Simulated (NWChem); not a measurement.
# As2 (SMILES [As]#[As]): B3LYP/6-31G(d) (Cartesian functions)

What is the vertical electron affinity of As2 at B3LYP/6-31G* (Cartesian functions)? 

The results are computed with NWChem 7.3.0.

7 further runs of the same task are left out: 7 set aside as unsound or not needed.

**What is known from experiment.**

The values describe the free arsenic dimer and come from reference works. For the ground state, X ¹Σg⁺, the compiled equilibrium bond length is 2.103 Å [1] and the compiled harmonic frequency ωe is 429.6 cm⁻¹ [1]. Both refer to the minimum of the potential curve, so a computed bond length and harmonic frequency can be set directly beside them.

The dissociation energy is given as 3.96 eV [1], 91 kcal/mol [3] and 91.6 kcal/mol [4], the last being an old compiled value. The three agree to within 1 kcal/mol, but reference works often draw on the same measurements, so this need not be independent confirmation. The energy is that of breaking the whole triple bond, and the separated atoms have to be computed in their spin-polarised quartet ground state.

The first ionisation potential is compiled as 9.69 eV [2]. It is a difference in total energy between cation and molecule, not an orbital energy.

The enthalpy of formation of the gas from the elements is listed as 53.30 kcal/mol at 0 K [5] and 53.1 kcal/mol at 298.15 K [5]. These are old values and later evaluations are lower, so neither is a sound benchmark. The comparison would also test the description of solid arsenic, the reference state, as much as that of the molecule.

Sources

[1] a printed reference work, on molecular orbitals and spectroscopic parameters of dimers
[2] a printed reference work, on ionic radii, ionisation potentials and electron affinities
[3] a printed reference work, on polar covalent bond energies of small molecules
[4] a printed reference work, on covalent bond energies and electronegativity of elements
[5] a printed reference work, on standard thermochemical data for arsenic and barium compounds

The runs below aren't set against these values.

## (1) The system as given

The species is As2 (2 atoms), meant as a singlet with charge 0. As SMILES, `[As]#[As]`. The shape is that of a PBE0-D4/def2-TZVP optimisation.

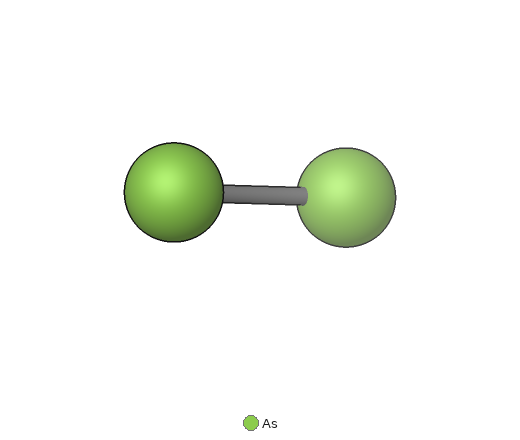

Viewed from a chosen angle; arsenic green.

## (2) Energy and forces at B3LYP/6-31G(d) (Cartesian functions)

Input file mol.nw:

```
start mol
title "As2 gradient"
memory stack 880 mb heap 220 mb global 1100 mb

geometry units angstrom noautosym nocenter noautoz
  As     0.000000     0.000000     0.002480
  As     0.000000     0.000000     2.091490
end

basis
  * library 6-31G*
end

dft
  xc b3lyp
  mult 1
  grid xfine
  convergence energy 1e-08
  iterations 100
  mulliken
  print low
end

task dft gradient
```

Launch:

```
$ nwchem mol.nw > mol.out
```

What it wrote:

```text
[...]
 d= 0,ls=0.0,diis     1  -4471.2545903085 -4.75D+03  9.43D-03  2.04D+00     1.5
[...]
 d= 0,ls=0.0,diis     8  -4471.2780253946 -9.04D-10  4.33D-07  1.02D-09     7.8
         Total DFT energy =    -4471.278025394612
      One electron energy =    -6777.485606410380
           Coulomb energy =     2196.424274188770
    Exchange-Corr. energy =     -166.076561800090
 Nuclear repulsion energy =      275.859868627087
[...]
      Total Density - Mulliken Population Analysis
     ---------------------------------------------
    Atom       Charge   Shell Charges
 -----------   ------   -------------------------------------------------------
    1 As  33    33.00   2.00  1.99  6.00  1.93  5.98  1.57  2.29  0.41  0.74  6.96  2.97  0.16
    2 As  33    33.00   2.00  1.99  6.00  1.93  5.98  1.57  2.29  0.41  0.74  6.96  2.97  0.16
[...]
                         DFT ENERGY GRADIENTS
    atom               coordinates                        gradient
                 x          y          z           x          y          z
   1 As      0.000000   0.000000   0.004687    0.000000   0.000000   0.016794
   2 As      0.000000   0.000000   3.952343   -0.000000  -0.000000  -0.016794
 Task  times  cpu:       10.0s     wall:       10.0s
 Total times  cpu:       10.0s     wall:       10.0s
```

Wall time 11 s (1 thread of Intel Xeon 6975P-C (Granite Rapids), shared host); peak memory 0.12 GiB.

## (3) The doublet anion: a single-point energy at UB3LYP/6-31G(d) (Cartesian functions)

Input file run.py:

```python
from ase import Atoms
from ase.calculators.nwchem import NWChem

molecule = Atoms('AsAs', positions=[
    [0.000000, -0.000000, 0.002480],
    [-0.000000, 0.000000, 2.091490],
])

calc = NWChem(
    label='m1',
    theory='dft',
    memory='2200 mb',
    basis='6-31G*',
    charge=-1,
    dft={'xc': 'b3lyp', 'mult': '2', 'grid': 'xfine', 'convergence': 'energy 1e-08', 'iterations': '100', 'mulliken': None, 'print': 'low'},
    task='energy',
)
molecule.calc = calc

print("Total energy (eV):", round(molecule.get_potential_energy(), 6))
```

Launch:

```
$ export ASE_NWCHEM_COMMAND="nwchem PREFIX.nwi > PREFIX.nwo"
$ python run.py
```

What it wrote:

```text
Total energy (eV): -121670.169418
```

The calculator wrote m1.nwi:

```
title "m1"

permanent_dir m1

scratch_dir m1

start m1

geometry units angstrom nocenter noautosym noautoz
  As 0.0000000000000000e+00 -0.0000000000000000e+00 2.4800000000000000e-03
  As -0.0000000000000000e+00 0.0000000000000000e+00 2.0914899999999998e+00
end

charge -1

memory 2200 mb

basis noprint
   * library 6-31G*
end

dft
  xc b3lyp
  mult 2
  grid xfine
  convergence energy 1e-08
  iterations 100
  mulliken
  print low
end

task dft energy
```

m1.nwo:

```text
Northwest Computational Chemistry Package (NWChem) 7.3.0
             --------------------------------------------------------

           Job information
           ---------------

    nwchem branch   = 7.3.0
    use scalapack   = T
    input           = m1.nwi
    prefix          = m1.
    data base       = m1/m1.db
    status          = startup
    nproc           =        1

           Memory information
           ------------------

    heap     =     72089600 doubles =      550.0 Mbytes
    stack    =     72089597 doubles =      550.0 Mbytes
    global   =    144179200 doubles =     1100.0 Mbytes (distinct from heap & stack)
    total    =    288358397 doubles =     2200.0 Mbytes
    verify   = yes
    hardfail = no

           Directory information
           ---------------------

  0 permanent = m1
  0 scratch   = m1

                                NWChem Input Module
                                -------------------

                                        m1
                                        --

 Scaling coordinates for geometry "geometry" by  1.889725989
 (inverse scale =  0.529177249)

                             Geometry "geometry" -> ""
                             -------------------------

 Output coordinates in angstroms (scale by  1.889725989 to convert to a.u.)

[... 12 lines left out ...]
            Nuclear Dipole moment (a.u.)
[... 53 lines left out ...]
   convergence    iter        energy       DeltaE   RMS-Dens  Diis-err    time
[... 14 lines left out ...]
         Total DFT energy =    -4471.296291523647
      One electron energy =    -6793.716729003268
           Coulomb energy =     2212.888942676398
    Exchange-Corr. energy =     -166.328373823865
 Nuclear repulsion energy =      275.859868627087
[... 14 lines left out ...]
     --------------------------------------------
      Spin Density - Mulliken Population Analysis
     --------------------------------------------

    Atom       Charge   Shell Charges
 -----------   ------   -------------------------------------------------------
    1 As  33     0.50  -0.00  0.00  0.00  0.00  0.00  0.00  0.29  0.01  0.20 -0.00 -0.00  0.00
    2 As  33     0.50  -0.00  0.00  0.00  0.00  0.00  0.00  0.29  0.01  0.20 -0.00 -0.00  0.00

     -------------------------------------------
      Total Density - Lowdin Population Analysis
     -------------------------------------------

    Atom       Charge   Shell Charges
 -----------   ------   -------------------------------------------------------
    1 As  33    33.50   2.00  1.93  5.99  0.78  5.88  0.51  2.23  0.38  1.50  7.75  3.53  1.01
    2 As  33    33.50   2.00  1.93  5.99  0.78  5.88  0.51  2.23  0.38  1.50  7.75  3.53  1.01

     ------------------------------------------
      Spin Density - Lowdin Population Analysis
     ------------------------------------------

    Atom       Charge   Shell Charges
 -----------   ------   -------------------------------------------------------
    1 As  33     0.50  -0.00 -0.00  0.00 -0.00  0.01  0.00  0.29  0.00  0.19 -0.00  0.00  0.01
    2 As  33     0.50  -0.00 -0.00  0.00 -0.00  0.01  0.00  0.29  0.00  0.19 -0.00  0.00  0.01

     --------------------------
     Expectation value of S2:
     --------------------------
      <S2> =      0.7519 (Exact =     0.7500)

 Task  times  cpu:        9.6s     wall:        9.6s
 Total times  cpu:        9.6s     wall:        9.6s
```

It took 11 s on 1 thread of Intel Xeon 6975P-C (Granite Rapids), shared host; peak memory 0.12 GiB.

## (4) Summary of results

Level: B3LYP/6-31G* (Cartesian functions).

```
                                         quantity           value
                        singlet As2: total energy  -4471.27803 Eh
            singlet As2: largest force on an atom      0.864 eV/Å
                      doublet anion: total energy  -4471.29629 Eh
                              doublet anion: ⟨S²⟩           0.752
vertical electron affinity (to the doublet anion)        0.497 eV
```

At fixed nuclei the extra electron is bound by 0.50 eV (48.0 kJ/mol). The basis has no diffuse functions, so the error can be as large as this value. The largest force (singlet As2) is 0.86 eV/Å: the shape isn't a stationary point for this species at this level.
